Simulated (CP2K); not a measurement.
# PBE/TZV2P-MOLOPT-PBE-GTH (core potential) run of Cl2 (chlorine)

What is the energy change on altering one bond length of Cl2 (chlorine) at PBE/TZV2P-MOLOPT-PBE-GTH (core potential)? 

The results are computed with CP2K 2026.2.

**Experimental background.**

Molecular chlorine, $\mathrm{Cl_2}$: measured properties

Chlorine is a diatomic gas under ordinary conditions. The values below are compiled ones from reference works and describe the gaseous molecule.

Spectroscopy gives an equilibrium bond length of $0.1989\ \mathrm{nm}$ [7]. Another compilation has $1.99\ \text{Å}$ [2], and an old value from band spectra is $1.98\ \text{Å}$ [8]. The harmonic constant of the stretching vibration is listed as $559.7\ \mathrm{cm^{-1}}$ [2]. An older spectroscopic value of $564.9\ \mathrm{cm^{-1}}$ [7] is doubtful, since it lies above the usual harmonic constant of about $560\ \mathrm{cm^{-1}}$, and the observed fundamental is lower still.

The spectroscopic dissociation energy $D_0$ is $2.481\ \mathrm{eV}$ [7]. The bond dissociation energy at $298\ \mathrm{K}$, from thermochemical data, is $58.2\ \mathrm{kcal/mol}$ [5], or about $2.5\ \mathrm{eV}$; the same figure is also tabulated simply as the bond energy [6]. The value at $298\ \mathrm{K}$ is expected to exceed $D_0$ by about $0.04\ \mathrm{eV}$, because it includes the thermal enthalpy of the atoms and the molecule. A static calculation without spin-orbit coupling should give a well deeper than $D_0$ by roughly $0.1\ \mathrm{eV}$, about one third of it from zero-point energy and the rest from the spin-orbit lowering of the two free atoms.

The first ionization energy is given as $11.48 \pm 0.01\ \mathrm{eV}$ [1] and as $11.50\ \mathrm{eV}$ [2]. For the electron affinity there are two older values, $2.44\ \mathrm{eV}$ [13] and $2.5\ \mathrm{eV}$ [12]. Both are close to the accepted adiabatic affinity of about $2.4\ \mathrm{eV}$; the vertical affinity is much smaller, as the bond lengthens considerably in the anion.

The mean polarizability volume is $4.50\ \text{Å}^3$ from molar refraction [11]. Other compiled values are $4.6 \times 10^{-30}\ \mathrm{m^3}$ [10] and an older $46.1 \times 10^{-25}\ \mathrm{cm^3}$ [9], which agree with each other at about $4.6\ \text{Å}^3$.

The molar heat capacity of the gas at constant pressure is $34.13\ \mathrm{J\,K^{-1}\,mol^{-1}}$ at $288.15\ \mathrm{K}$ and $1\ \mathrm{atm}$ [4]. At constant volume it is $6.01\ \mathrm{cal\,K^{-1}\,mol^{-1}}$ at room temperature [3], slightly below the usual value of roughly $6.1$ in the same unit.

Sources

[1] a printed reference work, on ionization potentials of molecular species
[2] a printed reference work, on atomic polarizabilities and spectroscopic constants of diatomic molecules
[3] a printed reference work, on kinetic theory and specific heats of gases
[4] a printed reference work, on heat capacities of gases and energy equipartition
[5] a printed reference work, on bond dissociation energies of gaseous molecules
[6] a printed reference work, on lone pairs, electronegativity and diatomic bond energies
[7] a printed reference work, on molecular spectroscopy data for small molecules
[8] a printed reference work, on interatomic potentials and constants of diatomic molecules
[9] a printed reference work, on high-pressure gas chromatography with supercritical mobile phases
[10] a printed reference work, on induced dipole interactions and molecular polarizabilities
[11] a printed reference work, on dipole moments and polarizabilities of small molecules
[12] a printed reference work, on ionization and excitation processes in gas plasmas
[13] a printed reference work, on molecular dipole moments, polarizabilities and electron affinities

The runs below aren't set against these values.

**1. The system as given**

The species is Cl2 (2 atoms), meant as a singlet with charge 0. SMILES: `ClCl`. Geometry: relaxed at PBE0-D4/def2-TZVP.

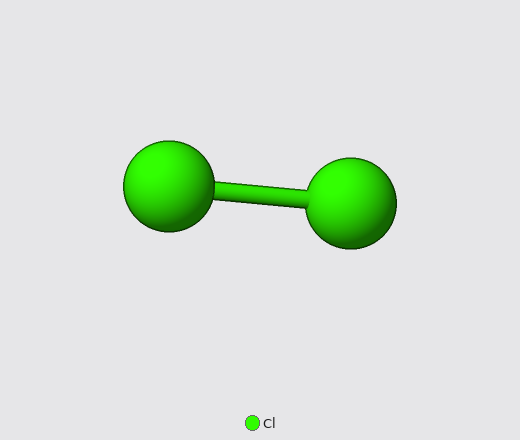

The structure, seen from a chosen angle (chlorine green).

**2. A single-point energy at PBE/TZV2P-MOLOPT-PBE-GTH (core potential)**

Contents of molecule.xyz:

```xyz
2

Cl     0.845690    -0.281600     0.433600
Cl    -0.845690     0.281600    -0.433600
```

Contents of run.inp:

```
&GLOBAL
   PROJECT run
   RUN_TYPE ENERGY
   PRINT_LEVEL MEDIUM
&END GLOBAL

&FORCE_EVAL
   METHOD Quickstep
   &DFT
      BASIS_SET_FILE_NAME BASIS_MOLOPT_UZH
      POTENTIAL_FILE_NAME POTENTIAL_UZH
      CHARGE 0
      MULTIPLICITY 1
      ! Quickstep
      &QS
         METHOD GPW
         EPS_DEFAULT 1.0E-10
      &END QS
      ! real-space grids
      &MGRID
         CUTOFF 400
         REL_CUTOFF 50
         NGRIDS 4
      &END MGRID
      &POISSON
         PERIODIC NONE
         POISSON_SOLVER WAVELET
      &END POISSON
      ! SCF settings
      &SCF
         SCF_GUESS ATOMIC
         EPS_SCF 1.0E-06
         MAX_SCF 100
         ADDED_MOS 3
         &DIAGONALIZATION
            ALGORITHM STANDARD
         &END DIAGONALIZATION
         &MIXING
            METHOD DIRECT_P_MIXING
            ALPHA 0.4
         &END MIXING
      &END SCF
      &XC
         &XC_FUNCTIONAL PBE
         &END XC_FUNCTIONAL
      &END XC
      &PRINT
         &MOMENTS
            PERIODIC F
            REFERENCE COM
            MAX_MOMENT 1
         &END MOMENTS
         &MO ON
            ENERGIES T
            OCCUPATION_NUMBERS T
            NDIGITS 6
            &EACH
               QS_SCF 0
            &END EACH
            ADD_LAST NUMERIC
         &END MO
         &HIRSHFELD OFF
         &END HIRSHFELD
      &END PRINT
   &END DFT
   ! structure
   &SUBSYS
      &CELL
         ABC [angstrom] 11.7 11.7 11.7
         PERIODIC NONE
      &END CELL
      &TOPOLOGY
         COORD_FILE_NAME molecule.xyz
         COORD_FILE_FORMAT XYZ
         &CENTER_COORDINATES
         &END CENTER_COORDINATES
      &END TOPOLOGY
      &KIND Cl
         BASIS_SET TZV2P-MOLOPT-PBE-GTH-q7
         POTENTIAL GTH-PBE-q7
      &END KIND
   &END SUBSYS
&END FORCE_EVAL
```

Launch:

```console
OMP_NUM_THREADS=1 cp2k.psmp run.inp > run.out
```

What it wrote:

```text
CP2K| version string:                                       CP2K version 2026.2
[...]
 GLOBAL| Method name                                                        CP2K
[...]
 GLOBAL| Run type                                                         ENERGY
[...]
 DFT| Spin restricted Kohn-Sham (RKS) calculation                            RKS
 DFT| Multiplicity                                                             1
[...]
 DFT| Charge                                                                   0
[...]
 FUNCTIONAL| PBE:
 QS| Method:                                                                 GPW
[...]
 QS| Density cutoff [a.u.]:                                                200.0
[...]
 QS| Relative density cutoff [a.u.]:                                        25.0
[...]
                             - Atoms:                                          2
[...]
                             - Spherical basis functions:                     58
[...]
 Number of electrons:                                                         14
[...]
     1 P_Mix/Diag. 0.40E+00    2.6     0.70684173       -30.0134826067 -3.00E+01
[...]
    10 DIIS/Diag.  0.93E-06    2.2     0.00000042       -29.9308003064 -6.91E-12
  *** SCF run converged in    10 steps ***
[...]
  Overlap energy of the core charge distribution:               0.00000000138196
  Self energy of the core charge distribution:                -67.40335283752515
  Core Hamiltonian energy:                                     15.40554781229769
  Hartree energy:                                              27.84314112394705
  Exchange-correlation energy:                                 -5.77613640652568
  Total energy:                                               -29.93080030642414
[...]
                     Mulliken Population Analysis
 #  Atom  Element  Kind  Atomic population                           Net charge
       1     Cl       1          7.000000                             -0.000000
       2     Cl       1          7.000000                              0.000000
 # Total charge                             14.000000                 -0.000000
[...]
  Dipole moment [Debye]
    X= -0.2180768E-10 Y=  0.3758778E-12 Z= -0.1713461E-11  Total=      0.0000000
 ENERGY| Total FORCE_EVAL ( QS ) energy [hartree]            -29.930800306424135
[...]
```

Run time: 25 s. Hardware: 1 thread of Arm Neoverse V2, shared host; peak memory 1.1 GiB.

**3. The distorted shape at the same level**

Contents of molecule.xyz:

```xyz
2

Cl     1.099410    -0.366084     0.563687
Cl    -0.845690     0.281600    -0.433600
```

Contents of molecule.inp:

```
&GLOBAL
  PROJECT_NAME molecule
  RUN_TYPE ENERGY
  PRINT_LEVEL MEDIUM
&END GLOBAL

&FORCE_EVAL
  METHOD Quickstep
  &DFT
    BASIS_SET_FILE_NAME BASIS_MOLOPT_UZH
    POTENTIAL_FILE_NAME POTENTIAL_UZH
    ! Quickstep
    &QS
      METHOD GPW
      EPS_DEFAULT 1.0E-10
    &END QS
    &MGRID
      CUTOFF 400
      REL_CUTOFF 50
      NGRIDS 4
    &END MGRID
    ! no periodic images
    &POISSON
      PERIODIC NONE
      POISSON_SOLVER WAVELET
    &END POISSON
    ! self-consistent field
    &SCF
      SCF_GUESS ATOMIC
      EPS_SCF 1.0E-06
      MAX_SCF 150
      ADDED_MOS 10
      &DIAGONALIZATION
        ALGORITHM STANDARD
      &END DIAGONALIZATION
      &MIXING
        METHOD BROYDEN_MIXING
        ALPHA 0.2
        NBUFFER 8
      &END MIXING
    &END SCF
    ! exchange and correlation
    &XC
      &XC_FUNCTIONAL PBE
      &END XC_FUNCTIONAL
    &END XC
    &PRINT
      &MOMENTS
        PERIODIC F
        REFERENCE COM
        MAX_MOMENT 1
      &END MOMENTS
      &MO ON
        ENERGIES T
        OCCUPATION_NUMBERS T
        NDIGITS 6
        &EACH
          QS_SCF 0
        &END EACH
        ADD_LAST NUMERIC
      &END MO
      &HIRSHFELD OFF
      &END HIRSHFELD
    &END PRINT
  &END DFT
  ! structure
  &SUBSYS
    &CELL
      ABC 11.9 11.9 11.9
      PERIODIC NONE
    &END CELL
    &TOPOLOGY
      COORD_FILE_NAME molecule.xyz
      COORD_FILE_FORMAT XYZ
      &CENTER_COORDINATES
      &END CENTER_COORDINATES
    &END TOPOLOGY
    &KIND Cl
      BASIS_SET TZV2P-MOLOPT-PBE-GTH-q7
      POTENTIAL GTH-PBE-q7
    &END KIND
  &END SUBSYS
&END FORCE_EVAL
```

Launch:

```console
OMP_NUM_THREADS=1 cp2k.psmp -i molecule.inp > molecule.out 2>&1
```

What it wrote:

```text
CP2K| version string:                                       CP2K version 2026.2
[...]
 GLOBAL| Method name                                                        CP2K
[...]
 GLOBAL| Run type                                                         ENERGY
[...]
 DFT| Spin restricted Kohn-Sham (RKS) calculation                            RKS
 DFT| Multiplicity                                                             1
[...]
 DFT| Charge                                                                   0
[...]
 FUNCTIONAL| PBE:
 QS| Method:                                                                 GPW
[...]
 QS| Density cutoff [a.u.]:                                                200.0
[...]
 QS| Relative density cutoff [a.u.]:                                        25.0
[...]
                             - Atoms:                                          2
[...]
                             - Spherical basis functions:                     58
[...]
 Number of electrons:                                                         14
[...]
     1 NoMix/Diag. 0.20E+00    2.4     0.69442706       -29.9050954312 -2.99E+01
[...]
    20 Broy./Diag. 0.20E+00    2.6     0.00000065       -29.9128426457  3.65E-06
  *** SCF run converged in    20 steps ***
[...]
  Overlap energy of the core charge distribution:               0.00000000000126
  Self energy of the core charge distribution:                -67.40335283752515
  Core Hamiltonian energy:                                     15.19993754753464
  Hartree energy:                                              27.98673744057266
  Exchange-correlation energy:                                 -5.69616479627736
  Total energy:                                               -29.91284264569394
[...]
                     Mulliken Population Analysis
 #  Atom  Element  Kind  Atomic population                           Net charge
       1     Cl       1          7.000000                              0.000000
       2     Cl       1          7.000000                             -0.000000
 # Total charge                             14.000000                 -0.000000
[...]
  Dipole moment [Debye]
    X=  0.3855945E-06 Y= -0.1542632E-06 Z=  0.1483101E-06  Total=      0.0000004
 ENERGY| Total FORCE_EVAL ( QS ) energy [hartree]            -29.912842645693942
[...]
```

Wall time 53 s (1 thread of Arm Neoverse V2, shared host); peak memory 2 GiB.

**4. Outcome**

At PBE/TZV2P-MOLOPT-PBE-GTH (core potential):

| quantity | value |
| --- | --- |
| first shape: total energy | -29.93080 Eh |
| first shape: dipole moment | 0.00 D |
| first shape: HOMO energy | -7.22 eV |
| first shape: LUMO energy | -4.14 eV |
| first shape: HOMO–LUMO gap | 3.08 eV |
| distorted shape: total energy | -29.91284 Eh |
| distorted shape: dipole moment | 0.00 D |
| distorted shape: HOMO energy | -7.75 eV |
| distorted shape: LUMO energy | -6.16 eV |
| distorted shape: HOMO–LUMO gap | 1.59 eV |
| energy change with the Cl1–Cl2 bond stretched from 1.982 to 2.280 Å | 0.489 eV |

With the Cl1–Cl2 bond stretched from 1.982 to 2.280 Å the energy rises by 0.49 eV (11.3 kcal/mol). The first shape isn't relaxed at this level, so the change isn't measured from a minimum.
